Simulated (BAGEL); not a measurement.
**GeF2 (SMILES [F][Ge][F]) at 3 levels**

Wanted: a comparison of 3 runs (B3LYP/6-31G*, PBE0/def2-SVP) of GeF2. 

The calculation is run with BAGEL 1.2.2.

2 further runs of the same task are left out: 1 that didn't finish, 1 set aside as unsound or not needed.

**Experimental background.**

Gas-phase and matrix data for the germanium difluoride molecule, GeF₂

All values here are compiled in reference works and describe the single GeF₂ molecule, not the solid difluoride. The structure is the best established part. Microwave spectroscopy of the gas gives an equilibrium Ge–F bond length of 1.7321 Å [3] and an equilibrium F–Ge–F angle of 97.17° [3] or 97.15° [4]. Being equilibrium parameters, they can be set directly beside a computed energy minimum. The electric dipole moment of the gas-phase molecule is 2.61 D [2].

The electronic origin T₀₀ of the lowest-lying ³B₁ state, measured from the ¹A₁ ground state by electronic spectroscopy of the gas, is 30582.7 cm⁻¹ [5]. It connects the vibrational ground levels of the two states and is neither a vertical excitation energy nor a difference between potential minima.

For the molecule held in a matrix, two sets of stretching wavenumbers are compiled. One places the symmetric stretch ν₁ at 692 cm⁻¹ and the antisymmetric stretch ν₃ at 663 cm⁻¹ [6]; the other has 685 and 655 cm⁻¹ [7]. The sets differ by 7 to 8 cm⁻¹, but in both the symmetric stretch is the higher of the two. The bend ν₂ is given as 263 cm⁻¹ [7], a value that may come from gas-phase work rather than from a matrix. Anharmonicity lowers the observed stretching fundamentals by roughly 1% relative to computed harmonic wavenumbers.

The enthalpy of formation of the gas from the elements at 298 K is −574 ± 20 kJ/mol [1]. An uncertainty of that size, about 0.2 eV per molecule, allows only a coarse check on computed energies.

Sources

[1] a printed reference work, on enthalpies of formation of free radicals
[2] a printed reference work, on electric dipole moments of small molecules
[3] a printed reference work, on gas-phase molecular structures, bond lengths and angles
[4] a printed reference work, on gas-phase structures of small inorganic molecules
[5] a printed reference work, on spectroscopy of triatomic heavy carbene analogs
[6] a printed reference work, on vibrational frequencies of triatomic metal halide molecules
[7] a printed reference work, on vibrational frequencies of triatomic metal halides

The runs below aren't set against these values.

## Step 1: Starting point

GeF2: 3 atoms, total charge 0, spin state singlet. As SMILES, `[F][Ge][F]`. The coordinates come from a PBE0-D4/def2-TZVP relaxation.

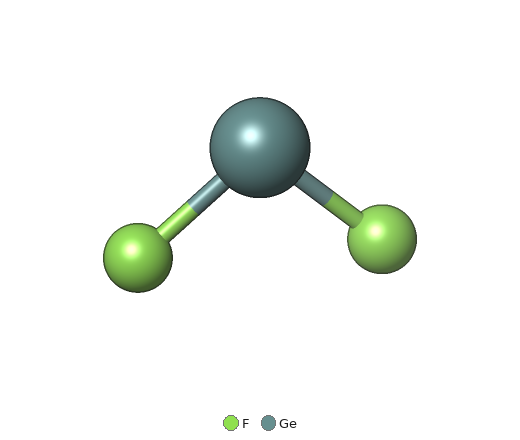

Viewed from a chosen angle; fluorine green, germanium teal.

## Step 2: Energy and forces at B3LYP/6-31G(d) (density fitting with qzvpp-jkfit, spherical functions) (run 1)

File input.json:

```json
{ "bagel": [

{
  "title": "molecule",
  "basis": "6-31gs.json",
  "df_basis": "qzvpp-jkfit",
  "angstrom": "true",
  "geometry": [
    { "atom": "F", "xyz": [      -0.675900,      -1.101800,      -0.497500 ] },
    { "atom": "Ge", "xyz": [       0.637500,      -0.295200,       0.320200 ] },
    { "atom": "F", "xyz": [       0.027600,       1.332100,       0.164100 ] }
  ]
},

{
  "title": "force",
  "method": [
    { "title": "ks", "xc_func": "b3lyp" }
  ]
}

]}
```

The basis set 6-31G* is read from a file made from the Basis Set Exchange's data (not shown).

On the command line:

```console
$ BAGEL_NUM_THREADS=1 BAGEL input.json > input.out
```

Standard output:

```text
* using 1 threads per process

  ===============================================================
  ===============================================================

  *** Geometry ***

  { "atom" : "F", "xyz" : [     -1.277266,     -2.082100,     -0.940139 ] },
  { "atom" : "Ge", "xyz" : [      1.204700,     -0.557847,      0.605090 ] },
  { "atom" : "F", "xyz" : [      0.052156,      2.517304,      0.310104 ] },

  Number of auxiliary basis functions:      420

  Since a DF basis is specified, we compute 2- and 3-index integrals:
    o Being stored without compression. Storage requirement is 0.012 GB

  Number of basis functions:       60
  Number of electrons      :       50

    * METHOD: MOLECULE                             0.11

  The gradients will be computed analytically.

  *** Kohn-Sham DFT ***

    * Removing 3622 points whose weight is below 1.00e-10
    * Grid points: 41096

  === Nuclear Repulsion ===
   191.0627176034

       - DIIS with orbital gradients will be used.

  === KS iteration (b3lyp / 6-31gs.json) ===
      0      -2193.41876566          0.14298942           0.10
      1      -1997.73820834          0.29515830           0.09
      2      -2171.87309746          0.14235721           0.09
      3      -2178.30795270          0.27520904           0.09
      4      -2186.40743028          0.24033726           0.09
      5      -2191.73818157          0.23831541           0.09
[... 15 lines of this table left out ...]
     21      -2276.51456527          0.00000007           0.08
     22      -2276.51456527          0.00000000           0.09
    * SCF iteration converged.

    * Permanent dipole moment:
           (   -0.707076,     0.301792,    -0.357997) a.u.

  * Nuclear energy gradient

    o Atom   0
        x          0.0045479958
        y          0.0033606634
        z          0.0028960714
    o Atom   1
        x         -0.0063759878
        y          0.0026945730
        z         -0.0032211313
    o Atom   2
        x          0.0018116495
        y         -0.0060514163
        z          0.0003288040
  * Gradient computed with                              1.43

    * METHOD: FORCE                                3.62

  ===============================================================
```

Wall time 4.2 s (1 thread of Intel Xeon 6975P-C (Granite Rapids), shared host); peak memory 0.39 GiB.

## Step 3: Energy and forces at PBE0/def2-SVP (density fitting with qzvpp-jkfit) (run 2)

File dft.json:

```json
{ "bagel": [

{
  "title": "molecule",
  "basis": "svp",
  "df_basis": "qzvpp-jkfit",
  "geometry": [
    { "atom": "F", "xyz": [    -1.27726589,    -2.08210024,    -0.94013875 ] },
    { "atom": "Ge", "xyz": [     1.20470040,    -0.55784715,     0.60509031 ] },
    { "atom": "F", "xyz": [     0.05215644,     2.51730417,     0.31010406 ] }
  ]
},

{
  "title": "force",
  "method": [
    { "title": "ks", "xc_func": "pbe0" }
  ]
}

]}
```

On the command line:

```console
$ BAGEL_NUM_THREADS=1 BAGEL dft.json > dft.out
```

Standard output:

```text
* using 1 threads per process

  ===============================================================
  ===============================================================

  *** Geometry ***

  { "atom" : "F", "xyz" : [     -1.277266,     -2.082100,     -0.940139 ] },
  { "atom" : "Ge", "xyz" : [      1.204700,     -0.557847,      0.605090 ] },
  { "atom" : "F", "xyz" : [      0.052156,      2.517304,      0.310104 ] },

  Number of auxiliary basis functions:      420

  Since a DF basis is specified, we compute 2- and 3-index integrals:
    o Being stored without compression. Storage requirement is 0.012 GB

  Number of basis functions:       60
  Number of electrons      :       50

    * METHOD: MOLECULE                             0.10

  The gradients will be computed analytically.

  *** Kohn-Sham DFT ***

    * Removing 3622 points whose weight is below 1.00e-10
    * Grid points: 41096

  === Nuclear Repulsion ===
   191.0627177567

       - DIIS with orbital gradients will be used.

  === KS iteration (pbe0 / svp) ===
      0      -2210.17407897          0.14287161           0.11
      1      -2056.27639708          0.38797760           0.10
      2      -2188.06746705          0.12539454           0.09
      3      -2090.33799807          0.45887691           0.09
      4      -2094.24500204          0.40608647           0.09
      5      -2133.01608408          0.41561305           0.09
[... 27 lines of this table left out ...]
     33      -2275.88839767          0.00000002           0.08
     34      -2275.88839767          0.00000001           0.08
    * SCF iteration converged.

    * Permanent dipole moment:
           (   -0.760899,     0.324762,    -0.385249) a.u.

  * Nuclear energy gradient

    o Atom   0
        x          0.0010662136
        y          0.0005879192
        z          0.0006565205
    o Atom   1
        x         -0.0016239399
        y          0.0006818241
        z         -0.0008229880
    o Atom   2
        x          0.0005207614
        y         -0.0012413188
        z          0.0001503298
  * Gradient computed with                              1.16

    * METHOD: FORCE                                4.40

  ===============================================================
```

It took 4.8 s on 1 thread of Intel Xeon 6975P-C (Granite Rapids), shared host; peak memory 0.38 GiB.

## Step 4: The energy at B3LYP/6-31G(d) (density fitting with qzvpp-jkfit, Cartesian functions) (run 3)

File dft.json:

```json
{ "bagel" : [

{
  "title" : "molecule",
  "basis" : "6-31gs.json",
  "df_basis" : "qzvpp-jkfit",
  "angstrom" : "true",
  "cartesian" : "true",
  "geometry" : [
    { "atom" : "F", "xyz" : [      -0.675900,      -1.101800,      -0.497500 ] },
    { "atom" : "Ge", "xyz" : [       0.637500,      -0.295200,       0.320200 ] },
    { "atom" : "F", "xyz" : [       0.027600,       1.332100,       0.164100 ] }
  ]
},

{ "title" : "ks", "xc_func" : "b3lyp", "charge" : 0 },

{ "title" : "print", "file" : "orbitals.molden", "orbitals" : "true" }

]}
```

The basis set 6-31G* is read from a file made from the Basis Set Exchange's data (not shown).

On the command line:

```console
$ BAGEL_NUM_THREADS=1 BAGEL dft.json > dft.out
```

Standard output:

```text
* using 1 threads per process

  ===============================================================
  ===============================================================

  Cartesian basis functions are used
  *** Geometry ***

  { "atom" : "F", "xyz" : [     -1.277266,     -2.082100,     -0.940139 ] },
  { "atom" : "Ge", "xyz" : [      1.204700,     -0.557847,      0.605090 ] },
  { "atom" : "F", "xyz" : [      0.052156,      2.517304,      0.310104 ] },

  Number of auxiliary basis functions:      557

  Since a DF basis is specified, we compute 2- and 3-index integrals:
    o Being stored without compression. Storage requirement is 0.019 GB

  Number of basis functions:       65
  Number of electrons      :       50

    * METHOD: MOLECULE                             0.22

  *** Kohn-Sham DFT ***

    * Removing 3622 points whose weight is below 1.00e-10
    * Grid points: 41096

  === Nuclear Repulsion ===
   191.0627176034

       - DIIS with orbital gradients will be used.

  === KS iteration (b3lyp / 6-31gs.json) ===
      0      -2180.09492188          0.15787466           0.13
      1      -1987.55803093          0.27431078           0.09
      2      -2162.41731797          0.13182015           0.09
      3      -2177.30516119          0.34507357           0.10
      4      -2181.93580970          0.31244368           0.10
      5      -2184.92501113          0.28935412           0.10
      6      -2186.62771446          0.28260682           0.15
      7      -2163.87296301          0.48889374           0.12
      8      -2171.56772974          0.17600057           0.11
      9      -2194.46433019          0.25237632           0.10
[... 58 lines of this table left out ...]
     68      -2276.52323811          0.00000010           0.09
     69      -2276.52323811          0.00000005           0.09
     70      -2276.52323811          0.00000003           0.09
     71      -2276.52323811          0.00000001           0.09
    * SCF iteration converged.

    * Permanent dipole moment:
           (   -0.707979,     0.302177,    -0.358453) a.u.

    * METHOD: KS                                   7.33

    * METHOD: PRINT                                0.00

  ===============================================================
```

Run time: 8.1 s. Hardware: 1 thread of Intel Xeon 6975P-C (Granite Rapids), shared host; peak memory 0.22 GiB.

## Step 5: The series

```csv
run,level,Cartesian functions,gradient kind,energy (Eh),dipole moment (D),largest force (eV/Å),wall time
1,"B3LYP/6-31G* (density fitting with qzvpp-jkfit, spherical functions)",no,analytic,-2276.514565,2.16,0.393,4.2 s
2,PBE0/def2-SVP (density fitting with qzvpp-jkfit),no,analytic,-2275.888398,2.32,0.100,4.8 s
3,"B3LYP/6-31G* (density fitting with qzvpp-jkfit, Cartesian functions)",yes,–,-2276.523238,2.16,–,8.1 s
```

## Step 6: Outcome

| quantity | value |
| --- | --- |
| run 3: total energy | -2276.52324 Eh |
| run 3: dipole moment | 2.16 D |
| run 3: HOMO energy | -8.50 eV |
| run 3: LUMO energy | -2.58 eV |
| run 3: HOMO–LUMO gap | 5.91 eV |

What this shows: The dipole moment (its size) runs from 2.16 D (B3LYP/6-31G*) to 2.32 D (PBE0/def2-SVP). The two ends differ in method and basis. Totals of different functionals can't be ranked against each other. All runs together took 17 s, the longest 8.1 s.
